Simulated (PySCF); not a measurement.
# B3LYP/STO-3G run of PF3 (SMILES FP(F)F)

What is the vertical singlet–triplet gap of PF3 at B3LYP/STO-3G? 

Program for the calculation: PySCF 2.14.0.

13 further runs of the same task are left out: 4 that didn't finish, 9 set aside as unsound or not needed.

**What is known from experiment.**

These values describe the free PF₃ molecule in the gas phase, a pyramidal symmetric top, and all come from reference works. The rotational constant for the axes perpendicular to the symmetry axis (A = B) is 7819.9 MHz, compiled from rotational spectroscopy [5]. Another compilation gives 0.260847 cm⁻¹ [4], which on conversion agrees to about 0.1 MHz.

All four fundamentals appear in two compilations each. The symmetric stretch ν₁ (A₁) is put at 893.2 cm⁻¹ [2] and 892 cm⁻¹ [3], and the symmetric bend ν₂ (A₁) at 486.5 cm⁻¹ [2] and 487 cm⁻¹ [3]. The degenerate stretch ν₃ (E) is put at 858.4 cm⁻¹ [2] and 860 cm⁻¹ [1], and the degenerate bend ν₄ (E) at 345.6 cm⁻¹ [2] and 344 cm⁻¹ [1]. Within each pair the difference is below 2 cm⁻¹. Because these are observed fundamentals, harmonic wavenumbers calculated for the static molecule should lie higher, by roughly 10 cm⁻¹ for the stretches.

The dipole moment is given as 1.03 D [9] and 1.0 D [7]. For the geometry, one work gives a P–F length of 157 pm and an F–P–F angle of 97.7° [6]. Another gives a length of 1.56 Å, from gas electron diffraction or microwave work [8].

The first ionisation energy is 12.30 eV [13]. This matches the vertical energy usually reported for PF₃; the adiabatic energy is lower. The electron affinity is given as −1 eV [13], the negative sign meaning that the anion lies above the neutral molecule and a free electron.

The enthalpy of formation is less settled. The standard value for the gas is given as −958.4 kJ/mol [10], whereas other compilations have about −919 kJ/mol. A value of −944.8 kJ/mol, derived from the reaction of CaF₂ with PCl₃ [12], is 13.6 kJ/mol less negative than the first. An older value for the ideal gas, formed from the elements at 0 K, is −224.0 ± 0.9 kcal/mol [11]. Any comparison must use the same reference form of phosphorus, since red phosphorus lies below white by roughly 18 kJ/mol per mole of atoms.

Three geometric values are doubtful. A P–F length of 1.54 Å [7] is an old value and is short against the usual 1.57 Å. The accompanying F–P–F angle of 104° [7] is also old and is clearly too wide, the usual angle being about 97.8°. An angle of 96.9°, from gas electron diffraction or microwave work [8], is much closer but still slightly low, and later gas-phase work favours the larger angle.

Sources

[1] a printed reference work, on vibrational frequencies and rotational constants of small molecules
[2] a printed reference work, on vibrational frequencies of pyramidal inorganic molecules and ions
[3] a printed reference work, on rotational constants, vibrational frequencies and rotation barriers of molecules
[4] a printed reference work, on rotational constants and geometries of four-atomic molecules
[5] a printed reference work, on rotational energy levels of symmetric rotor molecules
[6] a printed reference work, on bonding and geometry of period 3 fluorides
[7] a printed reference work, on dipole moments and bond data of small molecules
[8] a printed reference work, on shapes of AB3 molecules and bond angles
[9] a printed reference work, on dielectric and dipole properties of inorganic substances
[10] a printed reference work, on standard thermodynamic properties of inorganic substances
[11] a printed reference work, on enthalpies of formation of small gas molecules
[12] a printed reference work, on thermochemistry and electrode potentials of phosphorus compounds
[13] a printed reference work, on absolute electronegativity and hardness of atoms and ligands

This is context; the session makes no direct comparison.

### Step 1. The molecule

PF3: 4 atoms, total charge 0, spin state singlet. As SMILES, `FP(F)F`. The shape is that of a PBE0-D4/def2-TZVP optimisation.

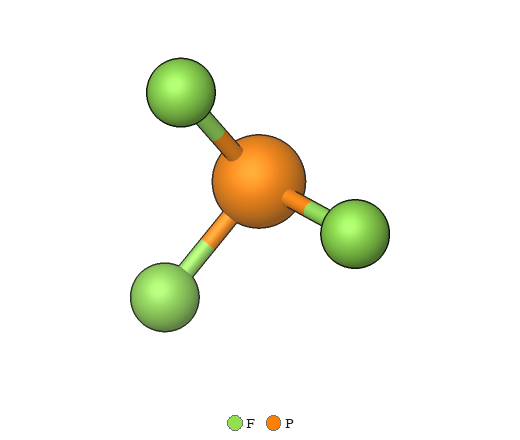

Viewed from a chosen angle; fluorine green, phosphorus orange.

### Step 2. A single-point energy at B3LYP/STO-3G

mol.xyz

```xyz
4
F3P
F      0.834400    -0.663200     0.874500
P     -0.297500     0.314600     0.392300
F     -1.061900    -0.696500    -0.536900
F      0.525000     1.045200    -0.730000
```

input.py

```python
# FP(F)F
from pyscf import gto, dft

molecule = gto.Mole()
molecule.atom = 'mol.xyz'
molecule.spin = 0
molecule.verbose = 3
molecule.basis = 'sto-3g'
molecule.max_memory = 1860
molecule.build()

mf = dft.RKS(molecule, xc='b3lyp')
mf.conv_tol = 1e-10
mf.grids.level = 5
mf.kernel()
if not mf.converged:
    mf = mf.newton().run(mf.mo_coeff, mf.mo_occ)

e_final = mf.e_tot
print('E = %.10f Eh' % e_final)
```

Command:

```console
OMP_NUM_THREADS=1 python input.py
```

What it wrote:

```text
converged SCF energy = -632.617154777158
E = -632.6171547772 Eh
```

Run time: 3.6 s. Hardware: 1 thread of Arm Neoverse V1, shared host; peak memory 0.22 GiB.

### Step 3. The triplet

mol.xyz, as its differences from that of step 2:

```diff
@@ -1,3 +1,3 @@
 4
-F3P
+
 F      0.834400    -0.663200     0.874500
```

input.py

```python
from pyscf import gto, dft

mol = gto.M(
    atom='mol.xyz',
    basis='sto-3g',
    max_memory=1860,
    spin=2,
    verbose=3,
)

calc0 = dft.UKS(mol, xc='b3lyp')
calc0.grids.level = 5
calc0.conv_tol = 1e-10
calc0.kernel()
if not calc0.converged:
    calc0 = calc0.newton().run(calc0.mo_coeff, calc0.mo_occ)

e_final = calc0.e_tot
print('E = %.10f Eh' % e_final)
```

Command:

```console
OMP_NUM_THREADS=1 python input.py
```

What it wrote:

```text
WARN: HOMO 0.0837662765405508 >= LUMO -0.312160427731972

WARN: HOMO 0.150662617785653 >= LUMO -0.00636911973733018

WARN: HOMO 0.16144382800376 >= LUMO -0.0367545085961225

WARN: HOMO 0.169176599760726 >= LUMO -0.0324729327733957

WARN: HOMO 0.166949756547965 >= LUMO -0.0307433553964158

WARN: HOMO 0.166682096873581 >= LUMO -0.0305885533534416

WARN: HOMO 0.166832606118334 >= LUMO -0.0302576753641898

WARN: HOMO 0.16678928627641 >= LUMO -0.0302750761004817

WARN: HOMO 0.166772233320908 >= LUMO -0.0302757316799517

WARN: HOMO 0.166769764893161 >= LUMO -0.0302738798693414

WARN: HOMO 0.166752451830866 >= LUMO -0.0302695174524225

WARN: HOMO 0.166706655385389 >= LUMO -0.0302586738388945

WARN: HOMO 0.166717972911264 >= LUMO -0.0302557125898155

WARN: HOMO 0.16446408844959 >= LUMO -0.0300140977168992

WARN: HOMO 0.1657467072571 >= LUMO -0.0301400477783271

WARN: HOMO 0.165995501440697 >= LUMO -0.030162338081818

WARN: HOMO 0.165853391529411 >= LUMO -0.0301436599424009

WARN: HOMO 0.167002716881439 >= LUMO -0.0302465583817242

WARN: HOMO 0.166470641418201 >= LUMO -0.0301992024725986

WARN: HOMO 0.166619559723615 >= LUMO -0.0302122089934803

WARN: HOMO 0.166660536263582 >= LUMO -0.030215851958845

WARN: HOMO 0.166657231333897 >= LUMO -0.0302155889100528

WARN: HOMO 0.16665704424388 >= LUMO -0.030215552178478

converged SCF energy = -632.329364425308  <S^2> = 2.0029591  2S+1 = 3.0019721
E = -632.3293644253 Eh
```

It took 12 s on 1 thread of Arm Neoverse V1, shared host; peak memory 0.23 GiB.

### Step 4. Summary of results

At B3LYP/STO-3G:

| quantity | value |
| --- | --- |
| singlet: total energy | -632.61715 Eh |
| singlet: dipole moment | 0.70 D |
| singlet: HOMO energy | -3.53 eV |
| singlet: LUMO energy | 6.77 eV |
| singlet: HOMO–LUMO gap | 10.30 eV |
| triplet: total energy | -632.32936 Eh |
| triplet: dipole moment | 0.74 D |
| triplet: ⟨S²⟩ | 2.003 |
| vertical energy of the triplet above the singlet | 7.831 eV |

At this shape the triplet lies 7.83 eV (181 kcal/mol) above the singlet. In a minimal basis such a difference can be off by several eV, whatever the method. Mulliken charges (singlet) run from -0.25 on F1 to +0.74 on P2; they depend strongly on the basis.
